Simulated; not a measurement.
**HS: composite energy at a relaxed geometry in Python**

Wanted for HS: a composite energy at a relaxed geometry. SMILES: [SH].

Computed with an electronic-structure code, driven from Python. The levels of theory stand in the script.

**What is known from experiment.**

HS is a diatomic radical with a single S–H σ bond and an unpaired electron in a π orbital that is essentially a sulfur 3p lone-pair orbital. All values here are taken from reference works.

The ground-state bond length is 1.341 Å [9], in line with the usual equilibrium distance. The harmonic frequency of the same state is 2697.0 cm⁻¹ [9]; this is an older value, and later measurements run from about the same figure to some 15 cm⁻¹ above it. The bond dissociation energy D₀ is given as 3.53 eV [8], which is low against the usual value of about 3.6 eV. As a D₀, it is smaller than the well depth of a calculated potential curve by the zero-point energy, about 0.17 eV.

The bond is only weakly polar, with a dipole moment of 0.758 D [7].

Removing an electron from the π shell takes 10.4219 ± 0.0004 eV [4]. Adding one fills that shell and gives closed-shell HS⁻; the electron affinity is listed as 2.319 ± 0.01 eV [5] and as 2.314 eV [6], a difference that lies within the uncertainty of the first.

For the gas-phase enthalpy of formation, the values are 143.0 ± 0.8 kJ/mol at 298 K [3], 138.5 ± 8 kJ/mol at 298 K [2] and 145 ± 20 kJ/mol [1]. They span 6.5 kJ/mol and agree within their uncertainties, the first being much the most tightly bounded.

Sources

[1] a printed reference work, on thermochemical and electrochemical data tables
[2] a printed reference work, on heats of formation of free radicals
[3] a printed reference work, on enthalpies of formation of free radicals
[4] a printed reference work, on ionisation energies of gas-phase atoms and small molecules
[5] a printed reference work, on electron affinities from negative-ion charge transfer reactions
[6] a printed reference work, on electron affinities and ionization of atoms and molecules
[7] a printed reference work, on electric dipole moments of small molecules
[8] a printed reference work, on spectroscopic constants of diatomic molecules
[9] a printed reference work, on ab initio calculations of small molecule properties

The runs below aren't set against these values.

**1. Starting point**

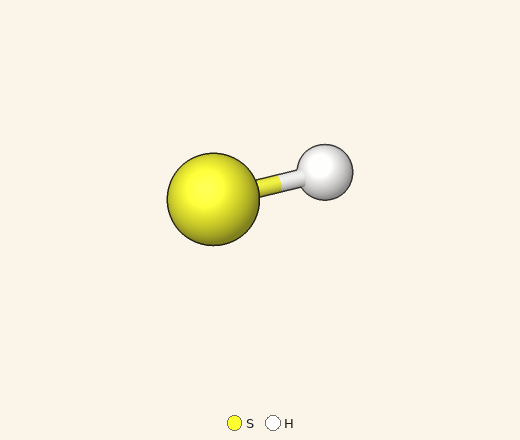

The starting structure, viewed from a chosen angle; sulfur yellow, hydrogen white.

Input file hs.xyz:

```xyz
2

S     0.56801   -0.18567    0.29209
H    -0.56801    0.18567   -0.29209
```

**2. Script**

run_composite.py reads:

```python
"""Relax HS cheaply, then refine its energy."""

import itertools

import dft as az
from ase.data import atomic_numbers, covalent_radii
import numpy as np


def main() -> None:
    mol = az.Crystal.molecule_from_extxyz("hs.xyz")

    setup = mol.calculation().basis(gaussian="def2-SVP").functional("r2SCAN").spin("collinear", total=1)
    symbols = [site.symbol for site in mol.cartesian_sites]
    start = np.array([site.position_ang for site in mol.cartesian_sites], dtype=float)
    report = setup.relax(force_tolerance=0.01, max_steps=100).run(threads=1).report
    end = np.array(report["positions_ang"])
    # pairs closer than 1.2 times the sum of covalent radii, before or after
    radius = [covalent_radii[atomic_numbers[s]] for s in symbols]
    span = lambda where, i, j: np.linalg.norm(where[i] - where[j])
    bonded = [(i, j) for i, j in itertools.combinations(range(len(symbols)), 2) if min(span(start, i, j), span(end, i, j)) < 1.2 * (radius[i] + radius[j])]
    print("pair        before    after (A)")
    for i, j in bonded:
        print(f"{symbols[i]}{i}-{symbols[j]}{j}".ljust(10), f"{span(start, i, j):8.4f} {span(end, i, j):8.4f}")

    minimum = az.Crystal.molecule()
    for symbol, place in zip(symbols, end):
        minimum = minimum.atom(symbol, place.tolist())
    at_minimum = minimum.calculation().spin("collinear", total=1)
    # MP2 extrapolated to the basis limit, plus the small-basis difference CCSD(T) - MP2
    level = lambda method, basis: at_minimum.basis(gaussian=basis).correlation(method).run(threads=1).report
    small, large, cluster = level("mp2", "cc-pVDZ"), level("mp2", "cc-pVTZ"), level("ccsd_t", "cc-pVDZ")
    corr = lambda each: (each["free_energy_ev"] - each["reference_energy_ev"]) / 27.211386246
    mp2_limit = (27 * corr(large) - 8 * corr(small)) / 19
    pieces = {"HF / cc-pVTZ": large["reference_energy_ev"] / 27.211386246, "MP2 correlation, DZ-TZ limit": mp2_limit, "CCSD(T) - MP2 / cc-pVDZ": corr(cluster) - corr(small)}
    for name, value in pieces.items():
        print(f"{name:32s} {value:14.6f} Ha")
    print(f"{'sum':32s} {sum(pieces.values()):14.6f} Ha")
    print("T1 diagnostic", round(cluster["correlation"]["coupled_cluster"]["t1_diagnostic"], 4))


if __name__ == "__main__":
    main()
```

**3. Launch**

Started as:

```
$ python run_composite.py
```

What it wrote:

```text
pair        before    after (A)
S0-H1        1.3303   1.3534
HF / cc-pVTZ                        -398.104851 Ha
MP2 correlation, DZ-TZ limit          -0.167881 Ha
CCSD(T) - MP2 / cc-pVDZ               -0.023640 Ha
sum                                 -398.296372 Ha
T1 diagnostic 0.008
```

Run time: 3.9 s. Hardware: 1 thread of Arm Neoverse V2, shared host; peak memory 0.17 GiB.

A comment line of the script is reworded here; the code is as run.

**4. The relaxation of run 0, step by step**

Step by step:

| step | energy from step 1 (eV) | largest force component (eV/Å) |
| --- | --- | --- |
| 1 | 0.0000 | 0.5543 |
| 2 | -0.0064 | 0.2053 |
| 3 | -0.0074 | 0.0063 |

Step 1 is the start.

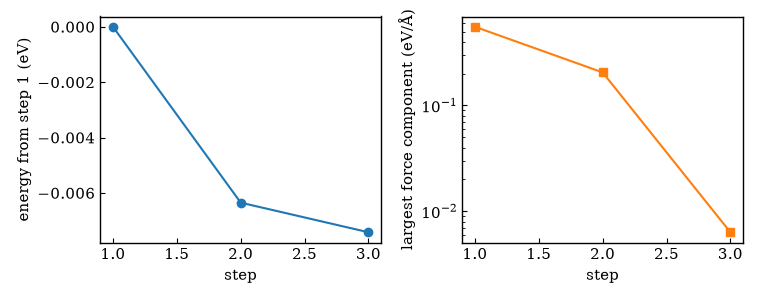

Energy and largest force along the relaxation.

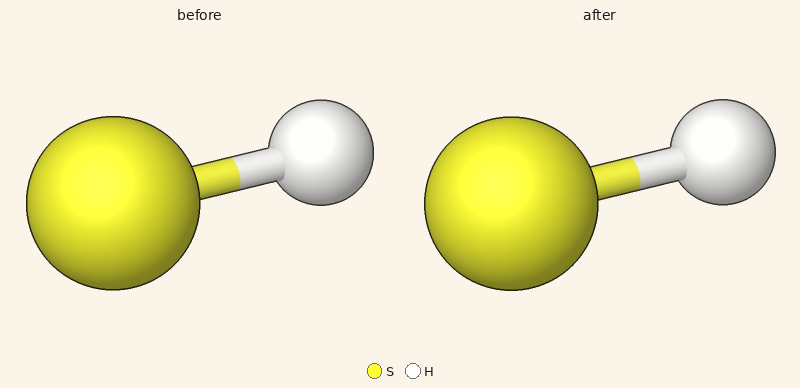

The structure before (left) and after (right) the relaxation, drawn at the same scale. The change is too small to see at this scale.

Before: Bond lengths: S1–H2 1.330 Å.

After: Bond lengths: S1–H2 1.353 Å.

Run 0 is this relaxation; the runs after it count from 1.

**5. The runs side by side**

The 3 runs, in the order started:

```csv
run,basis,method,energy (eV),<S²>,iterations in all,CPU time (s)
1,cc-pVDZ,mp2,-10835.6040,0.76,29,0.1
2,cc-pVTZ,mp2,-10837.1041,0.76,22,0.17
3,cc-pVDZ,ccsd_t,-10836.2472,0.76,57,0.27
```

**6. Summary of results**

```
        quantity           value
   T1 diagnostic           0.008
composite energy  -398.296372 Ha
   runs compared               3
```

What this shows: All 3 runs converged, in 22 to 57 cycles. A T1 diagnostic under about 0.02 supports a single-reference treatment, as here. Run 0: After 2 moves the largest shift is 0.012 Å. Caveats:
- The sum leaves out core correlation, relativity, the Hartree-Fock basis error and zero-point energy; a DZ-TZ extrapolation is rough.
- The species is open-shell (spin multiplicity 2).
- Inner cores stay frozen, so this is valence correlation.
- For Al to Cl the sets with a tight d function, cc-pV(X+d)Z, are usual.
- An extrapolation from small basis sets is rough.
